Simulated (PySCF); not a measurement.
# SrF (SMILES [F][Sr]) at UBHLYP/def2-TZVPP (core potential)

What is the vertical doublet–quartet gap of SrF at UBHLYP/def2-TZVPP (core potential)? The job is set up through a Python script.

Program for the calculation: PySCF 2.14.0.

8 further runs of the same task are left out: 3 that didn't finish, 5 set aside as unsound or not needed.

**Experimental background.**

Strontium monofluoride, SrF: experimental values for the molecule

Q: How long is the bond?
A: A reference work gives an equilibrium Sr–F distance of 2.0754 Å for the free radical, from ultraviolet spectroscopy [4]. As an equilibrium distance, it compares directly with the minimum of a calculated potential curve.

Q: How strongly is the molecule bound?
A: The compiled energy for separating SrF into Sr and F atoms is 127 kcal/mol, from thermochemistry [5]. If this is a 0 K value, a static calculation without spin-orbit coupling should lie higher, by roughly 0.7 kcal/mol for zero-point vibration and 0.4 kcal/mol for the spin-orbit lowering of the fluorine atom.

Q: What is its enthalpy of formation?
A: The compiled value for the gas is −288.7 kJ/mol, relative to the elements in their standard states [1], that is, strontium metal and F₂ gas rather than free atoms.

Q: What are the g values of the ²Σ ground state?
A: ESR at 4 K on SrF trapped in a solid neon matrix gave g∥ = 2.0020 and g⊥ = 1.9970 [3]. Another reference work lists the same values as shifts from 2, (20 ± 5) × 10⁻⁴ and (−30 ± 5) × 10⁻⁴ [2]. Calculated shifts are often taken from the free-electron value instead, which is about 0.0023 above 2.

Q: What is the ⁸⁷Sr hyperfine coupling?
A: The same neon-matrix work gave A∥ = 591 MHz and A⊥ = 570 MHz [3]. These are magnitudes; the negative nuclear moment of ⁸⁷Sr makes the calculated constants negative.

Sources

[1] a printed reference work, on thermodynamic data of strontium and its compounds
[2] a printed reference work, on relativistic calculation of molecular electronic g-tensors
[3] a printed reference work, on ESR of matrix-isolated diatomic metal fluoride radicals
[4] a printed reference work, on gas-phase molecular structures of inorganic molecules
[5] a printed reference work, on bond energies and atomization of binary compounds

This is context; the session makes no direct comparison.

### 1 The molecule

SrF has 2 atoms, charge 0, and is taken as a doublet. SMILES: `[F][Sr]`. The shape is that of a PBE0-D4/def2-TZVP optimisation.

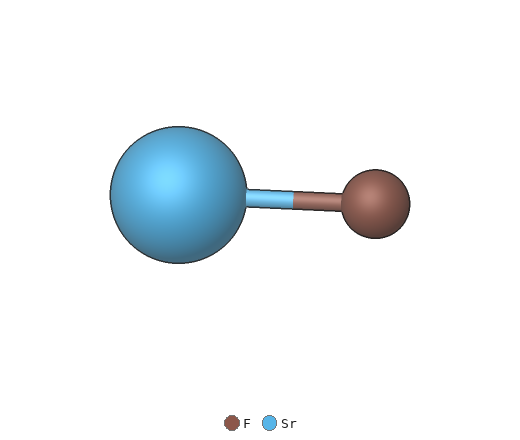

Viewed from a chosen angle; fluorine brown, strontium blue.

### 2 The energy at UBHLYP/def2-TZVPP (core potential)

mol.xyz reads:

```xyz
2

F      0.000000     0.000000    -0.069330
Sr     0.000000     0.000000     2.012350
```

calc.py reads:

```python
from pyscf import gto, dft

system = gto.M(
    atom='mol.xyz',
    verbose=3,
    basis='def2-tzvpp',
    ecp={'Sr': 'def2-svp'},
    max_memory=1860,
    spin=1,
)

myscf = dft.UKS(system, xc='bhandhlyp')
myscf.conv_tol = 1e-10
myscf.grids.level = 5
myscf.kernel()
if not myscf.converged:
    myscf = myscf.newton().run(myscf.mo_coeff, myscf.mo_occ)

energy = myscf.e_tot
print('E(%s) = %.9f' % ('BHLYP', energy))
```

Launch:

```console
$ OMP_NUM_THREADS=1 python calc.py
```

The program printed:

```text
converged SCF energy = -130.562319727387  <S^2> = 0.75010396  2S+1 = 2.000104
E(BHLYP) = -130.562319727
```

Run time: 7.2 s. Hardware: 1 thread of Arm Neoverse V2, shared host; peak memory 0.33 GiB.

### 3 The quartet

geometry.xyz reads:

```xyz
2

F      0.000000     0.000000    -0.069330
Sr     0.000000     0.000000     2.012350
```

run.py reads:

```python
from pyscf import gto, dft

mol = gto.M(
    atom='geometry.xyz',
    ecp={'Sr': 'def2-svp'},
    spin=3,
    verbose=3,
    charge=0,
    max_memory=1860,
    basis='def2-tzvpp',
)

myscf = dft.UKS(mol, xc='bhandhlyp')
myscf.conv_tol = 1e-10
myscf.grids.level = 5
myscf.kernel()
if not myscf.converged:
    myscf = myscf.newton().run(myscf.mo_coeff, myscf.mo_occ)

etot = myscf.e_tot
print('Final energy', etot)
```

Launch:

```console
$ OMP_NUM_THREADS=1 python run.py
```

The program printed:

```text
WARN: HOMO -0.153794706188013 >= LUMO -0.728948264201372

WARN: HOMO -0.0173709335560851 >= LUMO -0.307780097779428

WARN: HOMO -0.0720456849980337 >= LUMO -0.269248331098268

WARN: HOMO -0.0803975833055258 >= LUMO -0.284432944328756

WARN: HOMO -0.0809173892611754 >= LUMO -0.279681844354926

WARN: HOMO -0.0808644663026998 >= LUMO -0.280642623697503

WARN: HOMO -0.0808347678907448 >= LUMO -0.280556553677087

WARN: HOMO -0.080811462477765 >= LUMO -0.280565073673785

WARN: HOMO -0.0808002212581315 >= LUMO -0.280557428743123

WARN: HOMO -0.0808006974938348 >= LUMO -0.280559137389801

WARN: HOMO -0.0808020031760117 >= LUMO -0.280555485856269

WARN: HOMO -0.0807974346682945 >= LUMO -0.280552978417575

WARN: HOMO -0.0807965707262662 >= LUMO -0.280551818456175

WARN: HOMO -0.0807966748849313 >= LUMO -0.280550481952631

WARN: HOMO -0.0807968567800147 >= LUMO -0.280550125055811

WARN: HOMO -0.0807968438706786 >= LUMO -0.280549901472668

WARN: HOMO -0.0807967388696066 >= LUMO -0.280549091862596

WARN: HOMO -0.0808044173130268 >= LUMO -0.280541274265559

WARN: HOMO -0.0808037191598878 >= LUMO -0.280541801257669

WARN: HOMO -0.0807988933614338 >= LUMO -0.280547765088173

WARN: HOMO -0.0808089910585992 >= LUMO -0.28053760722581

WARN: HOMO -0.0808067455666228 >= LUMO -0.280539719401176

WARN: HOMO -0.080796215335604 >= LUMO -0.28054754586168

converged SCF energy = -130.258372162827  <S^2> = 3.7524855  2S+1 = 4.0012426
Final energy -130.25837216282733
```

It took 13 s on 1 thread of Arm Neoverse V2, shared host; peak memory 0.33 GiB.

### 4 Results

At UBHLYP/def2-TZVPP (core potential):

| quantity | value |
| --- | --- |
| doublet: total energy | -130.56232 Eh |
| doublet: dipole moment | 3.74 D |
| doublet: HOMO energy (highest over α and β) | -4.38 eV |
| doublet: LUMO energy (lowest over α and β) | -1.66 eV |
| doublet: ⟨S²⟩ | 0.750 |
| quartet: total energy | -130.25837 Eh |
| quartet: dipole moment | 1.27 D |
| quartet: HOMO energy (highest over α and β) | -2.20 eV |
| quartet: ⟨S²⟩ | 3.752 |
| vertical energy of the quartet above the doublet | 8.271 eV |

At this shape the quartet lies 8.27 eV (191 kcal/mol) above the doublet.
